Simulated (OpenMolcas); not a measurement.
# GaCl (SMILES [Cl][Ga]) at HF/ANO-R2 (sfX2C, RICD fitting, fitting threshold 0.01)

Aim: the vertical ionisation energy of GaCl at HF/ANO-R2 (sfX2C, RICD fitting, fitting threshold 0.01), from 2 runs. 

The calculation is run with OpenMolcas 26.06.

**What is known from experiment.**

Q: How long is the bond?
A: Electronic spectroscopy of the gaseous diatomic gives an equilibrium length r_e of 2.2017 Å for ⁶⁹Ga³⁵Cl in its ¹Σ ground state, as compiled in a reference work [1].

Q: What is the vibrational frequency?
A: The compiled harmonic wavenumber ω_e is 365.3 cm⁻¹ for the same isotopologue and state, also from electronic spectroscopy [1]. It is the harmonic constant, not the observed fundamental.

Q: How strong is the bond?
A: The compiled dissociation energy D₀ of ⁶⁹Ga³⁵Cl is 475 kJ/mol [1]. An older compilation gives 4.9 eV [2], which is the same within rounding. A well depth calculated without spin-orbit coupling should lie above D₀ by roughly 12 kJ/mol, about 2 from zero-point energy and 10 from the spin-orbit lowering of the separated atoms.

Q: Where does the molecule absorb in the ultraviolet?
A: Molecular absorption spectrometry of the gas uses a band at 248.2 nm [2].

Q: What are the nuclear quadrupole couplings?
A: For gallium, a compiled microwave value of e²Qq is −84.7 MHz [3]; a second compilation lists the same magnitude, without the sign, for ⁶⁹Ga [4]. It is an old value and outdated: later work gives a larger magnitude, roughly 92 MHz. For chlorine, the compiled microwave value is −20 MHz [3], also old and doubtful, since later work gives a smaller magnitude.

Sources

[1] a printed reference work, on Group 13 diatomic hydrides and halides
[2] a printed reference work, on molecular absorption spectrometry of diatomic metal halides
[3] a printed reference work, on nuclear quadrupole coupling in group III compounds
[4] a printed reference work, on nuclear quadrupole resonance data for metal compounds

The runs below aren't set against these values.

## (1) The molecule

GaCl: 2 atoms, total charge 0, spin state singlet. As SMILES, `[Cl][Ga]`. The shape comes from GFN2-xTB, which is rough for such elements, and wasn't checked as a minimum.

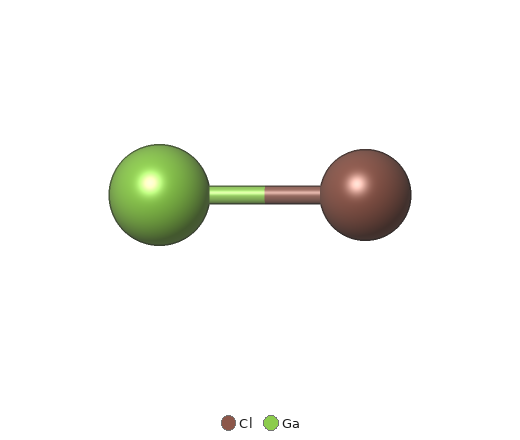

The structure, seen from a chosen angle (chlorine brown, gallium green).

## (2) A single-point energy at HF/ANO-R2 (sfX2C, RICD fitting, fitting threshold 0.01)

mol.xyz reads:

```xyz
2

Cl     0.000000     0.000000     0.000000
Ga     0.000000     0.000000     2.168600
```

job.inp reads:

```
* ClGa Hartree-Fock
>>> EXPORT MOLCAS_PRINT=2
&GATEWAY
COORD=mol.xyz
BASIS=ANO-R2
GROUP=NoSym
RICD
CDTHRESHOLD=0.01
&SEWARD
&SCF
PRORBITALS=0
```

Launch:

```console
$ export MOLCAS_MEM=1860
$ pymolcas job.inp > job.log
```

The program printed (excerpt; [...] marks lines left out):

```text
--- Start Module: gateway ---
[...]
--- Stop Module: gateway /rc=_RC_ALL_IS_WELL_ ---
[...]
--- Start Module: seward ---
[...]
      Basis functions          110
--- Stop Module: seward /rc=_RC_ALL_IS_WELL_ ---
[...]
--- Start Module: scf ---
[...]
       Convergence after  10 Iterations
[...]
::    Total SCF energy                              -2403.2574648601
[...]
      Total spin, S                                     0.0000000000
[...]
      Total electronic charge=   48.000000
      Total            charge=   -0.000000
[...]
      Dipole Moment (debye):
      Origin of the operator (angstrom)=    0.0000    0.0000    1.4387
                   X=  1.8513E-13               Y=  9.5707E-14               Z=  2.1346E+00           Total=  2.1346E+00
      Quadrupole Moment (debye*angstrom):
[...]
--- Stop Module: scf /rc=_RC_ALL_IS_WELL_ ---
[...]
```

Run time: 18 s. Hardware: 1 thread of AMD EPYC 7R13 (Zen 3), shared host; peak memory 0.18 GiB.

## (3) The doublet cation at the same level

mol.xyz is that of step 2.

job.input reads:

```
&GATEWAY
  Coord=mol.xyz
  Basis=ANO-R2
  Group=NoSym
  RICD
  CDThreshold=0.01

&SEWARD

&SCF
  UHF
  Charge=1
  Spin=2
  PrOrbitals=0
```

Launch:

```console
$ export MOLCAS_MEM=1860
$ pymolcas job.input > job.log
```

The program printed (excerpt; [...] marks lines left out):

```text
--- Start Module: gateway ---
[...]
--- Stop Module: gateway /rc=_RC_ALL_IS_WELL_ ---
[...]
--- Start Module: seward ---
[...]
      Basis functions          110
--- Stop Module: seward /rc=_RC_ALL_IS_WELL_ ---
[...]
--- Start Module: scf ---
[...]
       Convergence after  18 Iterations
[...]
::    Total SCF energy                              -2402.9323893569
[...]
      Total spin, S                                     0.5144471883
[...]
      Total electronic charge=   47.000000
      Total            charge=    1.000000
[...]
      Dipole Moment (debye):
      Origin of the operator (angstrom)=    0.0000    0.0000    1.4387
                   X=  2.8561E-14               Y=  2.1424E-13               Z=  3.7982E+00           Total=  3.7982E+00
      Center of Charge (angstrom)
[...]
--- Stop Module: scf /rc=_RC_ALL_IS_WELL_ ---
[...]
```

It took 23 s on 1 thread of AMD EPYC 7R13 (Zen 3), shared host; peak memory 0.18 GiB.

## (4) Results

Level: HF/ANO-R2 (sfX2C, RICD fitting, fitting threshold 0.01).

| quantity | value |
| --- | --- |
| singlet GaCl: total energy | -2403.25746 Eh |
| singlet GaCl: dipole moment | 2.13 D |
| singlet GaCl: HOMO energy | -9.57 eV |
| singlet GaCl: LUMO energy | 1.01 eV |
| singlet GaCl: HOMO–LUMO gap | 10.58 eV |
| doublet cation: total energy | -2402.93239 Eh |
| doublet cation: HOMO energy (highest over α and β) | -18.25 eV |
| doublet cation: LUMO energy (lowest over α and β) | -8.17 eV |
| doublet cation: ⟨S²⟩ | 0.779 |
| vertical ionisation energy (to the doublet cation) | 8.846 eV |

What this shows: The vertical ionisation energy comes to 8.85 eV (853 kJ/mol). The negative HOMO energy of the first species, 9.57 eV, lies 0.72 eV above that difference.
